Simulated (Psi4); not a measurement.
# SiH3 (silyl radical) at UMP2/6-31G(d) (density fitting, density fitting for correlation, spherical functions, sweep point 4)

What is the vertical doublet–quartet gap of SiH3 (silyl radical) at UMP2/6-31G* (density fitting, density fitting for correlation, spherical functions, sweep point 4)? 

The calculation is run with Psi4 1.11.

**Experimental background.**

The silyl radical is a pyramid of $C_{3v}$ symmetry with three Si–H bonds and an unpaired electron in a silicon orbital of mixed 3s and 3p character; the values below are compiled ones from reference works. The 3p part of that orbital appears in ESR of the radical isolated in krypton, where the $^{29}\mathrm{Si}$ anisotropic coupling constant $B$ has a magnitude of $24$ G [5]. The isotropic $^{1}\mathrm{H}$ coupling of the matrix-trapped radical is $8.1$ G [6]. In krypton the radical rotates, and the observed $g_\perp = 2.005$ and $g_\parallel = 2.007$ [5] are motional averages, not the principal values of a fixed molecule.

The pyramid inverts through a planar form, and its umbrella mode $\nu_2$ ($A_1$) lies at $727.9\ \mathrm{cm^{-1}}$ in the gas [4]. This is an anharmonic interval in a double-well potential, so a harmonic frequency computed at the pyramidal minimum should lie above it.

For the energy of the bonds, the enthalpy of formation of the gas at $298$ K is given as $205.4 \pm 13$ kJ/mol [1] and as $200.4 \pm 2.5$ kJ/mol [2], which agree within their uncertainties. The $\mathrm{H_2Si{-}H}$ dissociation energy is listed as $268$ kJ/mol [3], which is low against the usual value of about $290$ kJ/mol and is doubtful as a benchmark. Adding an electron to the half-filled orbital releases $1.406$ eV, the electron affinity [3].

Sources

[1] a printed reference work, on heats of formation of free radicals
[2] a printed reference work, on enthalpies of formation of free radicals
[3] a printed reference work, on structure and properties of AH3 type molecules
[4] a printed reference work, on vibrational frequencies of pyramidal XH3 molecules
[5] a printed reference work, on ESR of matrix-isolated Group IV hydride radicals
[6] a printed reference work, on EPR hyperfine couplings of small inorganic radicals

This is context; the session makes no direct comparison.

### Step 1. The molecule

The species is SiH3 (4 atoms), meant as a doublet with charge 0. As SMILES, `[SiH3]`. The shape is that of a PBE0-D4/def2-TZVP optimisation.

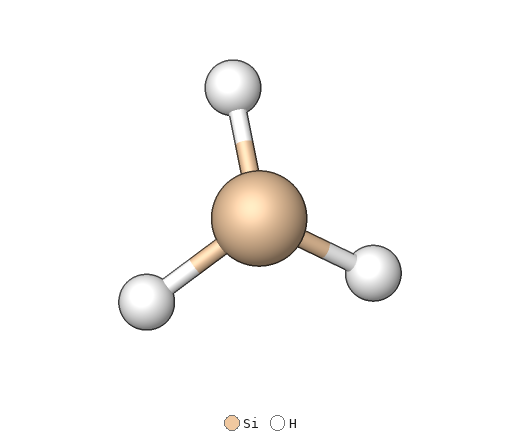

Viewed from a chosen angle; silicon light orange, hydrogen white.

### Step 2. The energy at UMP2/6-31G(d) (density fitting, density fitting for correlation, spherical functions, sweep point 4)

File h3si.dat:

```
memory 1600 mb

molecule {
  0 2
  Si     0.55516374    -0.05083363    -0.30997178
  H      1.05664036     1.25723479     2.12386319
  H     -0.42337424    -2.64873462     0.11362923
  H     -1.18842986     1.44233346    -1.92750175
  units bohr
  symmetry c1
}

set {
  basis           6-31G*
  reference       uhf
  puream          true
  scf_type        df
  num_frozen_docc 5
  maxiter         100
}

energy_value = energy("mp2")
print_variables()
```

The run is started by

```console
$ psi4 -n 1 h3si.dat h3si.out
```

h3si.out:

```text
[...]
  Running in c1 symmetry.
[...]
  Nuclear repulsion =   15.603296027937279
[...]
  Multiplicity = 2
[...]
  Nalpha       = 9
  Nbeta        = 8
[...]
    Number of basis functions: 24
[...]
   @DF-UHF iter   1:  -290.58965557799382   -5.44181e-01   4.10983e-03 DIIS/ADIIS
[...]
   @DF-UHF iter  11:  -290.60496895918789   -4.54747e-13   5.62827e-09 DIIS
[...]
   @S^2 Observed:                7.539882578E-01
[...]
    Orbital Energies [Eh]
    ---------------------
    Alpha Occupied:
       1A    -68.767824     2A     -6.133760     3A     -4.245493
       4A     -4.235726     5A     -4.235726     6A     -0.728967
       7A     -0.491566     8A     -0.491564     9A     -0.333597
    Alpha Virtual:
      10A      0.160404    11A      0.160406    12A      0.224144
      13A      0.283820    14A      0.379722    15A      0.386827
      16A      0.386827    17A      0.782217    18A      0.782217
      19A      0.860653    20A      0.860655    21A      0.862814
      22A      1.201837    23A      1.420509    24A      1.420512
[...]
  @DF-UHF Final Energy:  -290.60496895918789
   => Energetics <=
    Nuclear Repulsion Energy =             15.6032960279372794
    One-Electron Energy =                -433.5303456020258182
    Two-Electron Energy =                 127.3220806149006563
    Total Energy =                       -290.6049689591878860
  UHF NO Occupations:
  HONO-2 :    7  A 1.9997431
  HONO-1 :    8  A 1.9985198
[...]
 Multipole Moments:
 ------------------------------------------------------------------------------------
     Multipole            Electronic (a.u.)      Nuclear  (a.u.)        Total (a.u.)
 ------------------------------------------------------------------------------------
 L = 1.  Multiply by 2.5417464519 to convert [e a0] to [Debye]
 Dipole X            :          1.0612629           -0.9933632            0.0678997
 Dipole Y            :         -0.0971772            0.0909574           -0.0062198
 Dipole Z            :         -0.5925659            0.5546458           -0.0379201
 Magnitude           :                                                    0.0780191
[...]
```

It took 1.6 s on 1 thread of Intel Xeon 6975P-C (Granite Rapids), shared host; peak memory 0.19 GiB.

### Step 3. The quartet at the same level

File h3si.inp:

```
memory 1.6 GB

molecule {
  0 4
  Si     0.55516374    -0.05083363    -0.30997178
  H      1.05664036     1.25723479     2.12386319
  H     -0.42337424    -2.64873462     0.11362923
  H     -1.18842986     1.44233346    -1.92750175
  units au
  symmetry c1
}

set basis 6-31G*
set reference uhf
set puream true
set scf_type df
set num_frozen_docc 5
set maxiter 100

result, w = energy('mp2', return_wfn=True)
```

The run is started by

```console
$ psi4 -i h3si.inp -o h3si.out -n 1
```

h3si.out:

```text
[...]
  Running in c1 symmetry.
[...]
  Nuclear repulsion =   15.603296027937279
[...]
  Multiplicity = 4
[...]
  Nalpha       = 10
  Nbeta        = 7
[...]
    Number of basis functions: 24
[...]
   @DF-UHF iter   1:  -290.23577281014076   -1.90298e-01   6.26525e-03 ADIIS/DIIS
[...]
   @DF-UHF iter  22:  -290.27847732955252   -7.95808e-13   4.77689e-09 DIIS
[...]
   @S^2 Observed:                3.754199451E+00
[...]
    Orbital Energies [Eh]
    ---------------------
    Alpha Occupied:
       1A    -68.786844     2A     -6.156755     3A     -4.268740
       4A     -4.263426     5A     -4.253982     6A     -0.845351
       7A     -0.635269     8A     -0.513897     9A     -0.367392
      10A     -0.131710
    Alpha Virtual:
      11A      0.129357    12A      0.174630    13A      0.247314
      14A      0.337807    15A      0.356887    16A      0.362877
      17A      0.734618    18A      0.748530    19A      0.779407
      20A      0.829586    21A      0.838803    22A      1.083627
      23A      1.309271    24A      1.392335
[...]
  @DF-UHF Final Energy:  -290.27847732955252
   => Energetics <=
    Nuclear Repulsion Energy =             15.6032960279372794
    One-Electron Energy =                -432.7916424324623677
    Two-Electron Energy =                 126.9098690749725762
    Total Energy =                       -290.2784773295525156
  UHF NO Occupations:
  HONO-2 :    8  A 1.0000000
  HONO-1 :    9  A 1.0000000
[...]
 Multipole Moments:
 ------------------------------------------------------------------------------------
     Multipole            Electronic (a.u.)      Nuclear  (a.u.)        Total (a.u.)
 ------------------------------------------------------------------------------------
 L = 1.  Multiply by 2.5417464519 to convert [e a0] to [Debye]
 Dipole X            :          1.0856388           -0.9933632            0.0922756
 Dipole Y            :          0.3755419            0.0909574            0.4664993
 Dipole Z            :          0.3458491            0.5546458            0.9004949
 Magnitude           :                                                    1.0183454
[...]
```

It took 1.2 s on 1 thread of Intel Xeon 6975P-C (Granite Rapids), shared host; peak memory 0.18 GiB.

### Step 4. Results

Level: UMP2/6-31G* (density fitting, density fitting for correlation, spherical functions, sweep point 4), 5 core orbitals frozen.

| quantity | value |
| --- | --- |
| doublet: total energy | -290.67303 Eh |
| doublet: HOMO energy (Hartree–Fock orbitals) (highest over α and β) | -9.08 eV |
| doublet: LUMO energy (Hartree–Fock orbitals) (lowest over α and β) | 1.21 eV |
| doublet: correlation energy (5 core orbitals frozen) | -68.1 mEh |
| doublet: ⟨S²⟩ of the reference determinant | 0.754 |
| quartet: total energy | -290.34095 Eh |
| quartet: HOMO energy (Hartree–Fock orbitals) (highest over α and β) | -3.58 eV |
| quartet: LUMO energy (Hartree–Fock orbitals) (lowest over α and β) | -3.14 eV |
| quartet: correlation energy (5 core orbitals frozen) | -62.5 mEh |
| quartet: ⟨S²⟩ of the reference determinant | 3.754 |
| vertical energy of the quartet above the doublet | 9.036 eV |

What this shows: At this shape the quartet lies 9.04 eV (872 kJ/mol) above the doublet.
